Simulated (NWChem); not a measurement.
**BrF (bromine fluoride): B98/aug-cc-pVDZ/aug-cc-pVDZ-PP (density fitting with weigend coulomb fitting, core potential, esp resp)**

What is the vertical ionisation energy of BrF (bromine fluoride) at B98/aug-cc-pVDZ/aug-cc-pVDZ-PP (density fitting with weigend coulomb fitting, core potential, esp resp)? 

The calculation is run with NWChem 7.3.0.

3 further runs of the same task are left out: 1 that didn't finish, 2 set aside as unsound or not needed.

**Experimental background.**

All values here are compiled ones for gaseous BrF, better suited to checking a calculation broadly than to fine tests.

The bond length is given as 1.76 Å, mainly from molecular spectroscopy [4], and as 1.7556 Å [5]. The second is an older value, slightly below the usual equilibrium length of 1.76 Å, so its last two digits should carry little weight.

The bond dissociation energy is 59.4 kcal/mol at 298 K [9]. The same figure recurs elsewhere [10][11] and counts once; it is old, and some later compilations give more. A static calculation without spin-orbit coupling should come out roughly 4 kcal/mol higher, mostly because of the splitting in atomic bromine. Zero-point energy, about 1 kcal/mol, is nearly cancelled by the thermal correction to 298 K.

The formation enthalpy is −58.6 kJ/mol at 298.15 K [1], −12.1 ± 0.4 kcal/mol (about −51 kJ/mol) at 0 K [3], and −93.8 kJ/mol in another compilation [2]. The first two agree once the heat content of the elements, chiefly condensed bromine, is allowed for. Combined with the enthalpies of the gaseous atoms, −58.6 kJ/mol also reproduces the dissociation energy above, whereas −93.8 kJ/mol would require a bond stronger by some 35 kJ/mol and is doubtful.

The dipole moment is listed as 1.42 D [6] and 1.29 D [7]. The lower figure is an old microwave value, and later measurements support the higher.

The ⁷⁹Br quadrupole coupling is 1089.0 MHz in magnitude [8], an old value that tests the size of the computed field gradient but not its sign.

Sources

[1] a printed reference work, on standard electrode potentials and thermochemical data tables
[2] a printed reference work, on standard thermodynamic properties of inorganic substances
[3] a printed reference work, on enthalpies of formation of small gas molecules
[4] a printed reference work, on bond energies and bond lengths of simple molecules
[5] a printed reference work, on bond force constants and lengths of diatomic molecules
[6] a printed reference work, on molecular shape, bond polarity and dipole moments
[7] a printed reference work, on preparation and properties of halogen fluorides
[8] a printed reference work, on nuclear quadrupole coupling in diatomic halides
[9] a printed reference work, on bond dissociation energies of gaseous molecules
[10] a printed reference work, on lone pairs, electronegativity and diatomic bond energies
[11] a printed reference work, on thermodynamic properties of gaseous interhalogen compounds

This is context; the session makes no direct comparison.

**1. The molecule**

The species is BrF (2 atoms), meant as a singlet with charge 0. SMILES: `FBr`. Geometry: relaxed at GFN2-xTB.

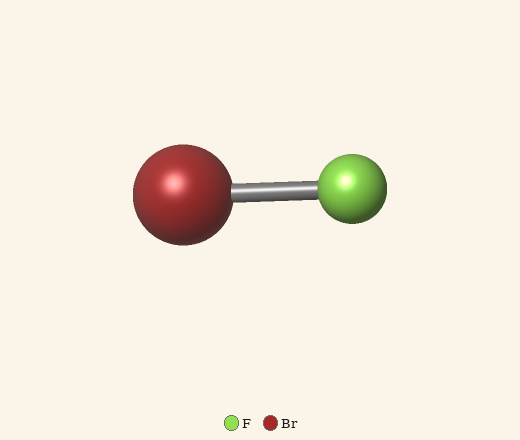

Viewed from a chosen angle; fluorine green, bromine red.

**2. The energy at B98/aug-cc-pVDZ/aug-cc-pVDZ-PP (density fitting with weigend coulomb fitting, core potential, esp resp)**

The input, nw.nw:

```
start nw
title "BrF B98"
memory stack 880 mb heap 220 mb global 1100 mb

geometry noautosym nocenter
 zmatrix
   F
   Br 1 r2
 variables
   r2 1.79994
 end
end

basis "ao basis" spherical bse
 * library aug-cc-pVDZ except Br
 Br library aug-cc-pVDZ-PP
end

ecp bse
 Br library aug-cc-pVDZ-PP
end

basis "cd basis" spherical
 * library "weigend coulomb fitting"
end

dft
 xc becke98
 grid fine
 direct
 iterations 150
 print medium
end

esp
 restrain
 range 0.4
 spacing 0.035
 recalculate
end

task dft
task esp
```

Started as:

```bash
$ nwchem nw.nw > nw.out
```

What it wrote:

```text
[...]
 **** WARNING Zero Coefficient **** on atom "              Br"
 angular momentum value:-1  standard basis set name: "aug-cc-pVDZ-PP"
 input line that generated warning:
   743: 2       1.0000000              0.0000000
[...]
          Wavefunction type:  closed shell.
          No. of atoms     :     2
          No. of electrons :    34
[...]
          Charge           :     0
          Spin multiplicity:     1
[...]
          AO basis - number of functions:    55
[...]
              XC Information
              --------------
                   Becke 1998 Method XC Functional
                     Hartree-Fock (Exact) Exchange  0.220
                   Becke 1998  Exchange Functional  1.000
                 Becke 1998 Correlation Functional  1.000
[...]
 d= 0,ls=0.0,diis     1   -516.6307281986 -5.83D+02  1.40D-02  3.33D-01     2.4
[...]
 d= 0,ls=0.0,diis     7   -516.6648784111 -1.82D-07  5.69D-06  3.87D-08    11.1
         Total DFT energy =     -516.664878411140
      One electron energy =    -1000.321886635179
           Coulomb energy =      459.091500011826
    Exchange-Corr. energy =      -41.583852891452
 Nuclear repulsion energy =       66.149361103666
[...]
 Dipole moment                                  0.532683    0.532430    0.532430
 Quadrupole moment Qxx                          0.000000    0.000000    0.000000
                   Qyy                          0.000000    0.000000    0.000000
                   Qzz                         -0.000000   -0.000000   -0.000000
[...]
```

It took 16 s on 1 thread of Intel Xeon Platinum 8259CL at 2.50GHz (Skylake/Cascade Lake), shared host; peak memory 0.19 GiB.

**3. The doublet cation, same level**

The input, brf.xyz:

```xyz
2
BrF energy
F      0.000000     0.000000     0.000000
Br     0.000000     0.000000     1.799940
```

The input, brf.nw:

```
start brf
title "BrF energy"
memory 2200 mb
charge 1
geometry noautosym nocenter noautoz
  load format xyz brf.xyz
end
basis spherical bse
  * library aug-cc-pVDZ except Br
  Br library aug-cc-pVDZ-PP
end
ecp bse
  Br library aug-cc-pVDZ-PP
end
basis "cd basis" spherical
  * library "weigend coulomb fitting"
end
dft
  xc becke98
  mult 2
  grid fine
  direct
  maxiter 150
  print medium
end
esp
  restrain
  range 0.4
  spacing 0.035
  recalculate
end
task dft energy
task esp
```

Started as:

```bash
$ nwchem brf.nw > brf.out
```

What it wrote:

```text
[...]
 **** WARNING Zero Coefficient **** on atom "              Br"
 angular momentum value:-1  standard basis set name: "aug-cc-pVDZ-PP"
 input line that generated warning:
   743: 2       1.0000000              0.0000000
[...]
          Wavefunction type:  spin polarized.
          No. of atoms     :     2
          No. of electrons :    33
[...]
          Charge           :     1
          Spin multiplicity:     2
[...]
          AO basis - number of functions:    55
[...]
              XC Information
              --------------
                   Becke 1998 Method XC Functional
                     Hartree-Fock (Exact) Exchange  0.220
                   Becke 1998  Exchange Functional  1.000
                 Becke 1998 Correlation Functional  1.000
[...]
 d= 0,ls=0.0,diis     1   -516.1350595301 -5.82D+02  1.01D-02  3.55D-01     2.5
[...]
 d= 0,ls=0.0,diis    10   -516.2256668439 -4.60D-07  8.65D-06  6.28D-08    17.0
[...]
         Total DFT energy =     -516.225666843929
      One electron energy =     -988.193265807128
           Coulomb energy =      447.034083989431
    Exchange-Corr. energy =      -41.215846129898
 Nuclear repulsion energy =       66.149361103666
[...]
      <S2> =      0.7526 (Exact =     0.7500)
[...]
 Dipole moment                                  0.000000    0.000000    0.000000
 Quadrupole moment Qxx                         -0.077973   -0.078441   -0.078441
                   Qyy                         -0.077973   -0.078441   -0.078441
                   Qzz                          0.155947    0.156882    0.156882
[...]
```

Run time: 22 s. Hardware: 1 thread of Intel Xeon Platinum 8259CL at 2.50GHz (Skylake/Cascade Lake), shared host; peak memory 0.19 GiB.

**4. Outcome**

Level: B98/aug-cc-pVDZ/aug-cc-pVDZ-PP (density fitting with weigend coulomb fitting, core potential, esp resp).

```
                                          quantity          value
                         singlet BrF: total energy  -516.66488 Eh
                        singlet BrF: dipole moment         1.53 D
                          singlet BrF: HOMO energy       -8.77 eV
                          singlet BrF: LUMO energy       -3.94 eV
                        singlet BrF: HOMO–LUMO gap        4.83 eV
                      doublet cation: total energy  -516.22567 Eh
doublet cation: HOMO energy (highest over α and β)      -17.38 eV
 doublet cation: LUMO energy (lowest over α and β)      -15.13 eV
                              doublet cation: ⟨S²⟩          0.753
vertical ionisation energy (to the doublet cation)      11.952 eV
```

**Reading.** Removing an electron at fixed nuclei costs 11.95 eV (1153 kJ/mol). The negative HOMO energy of the first species, 8.77 eV, lies 3.19 eV below that difference.
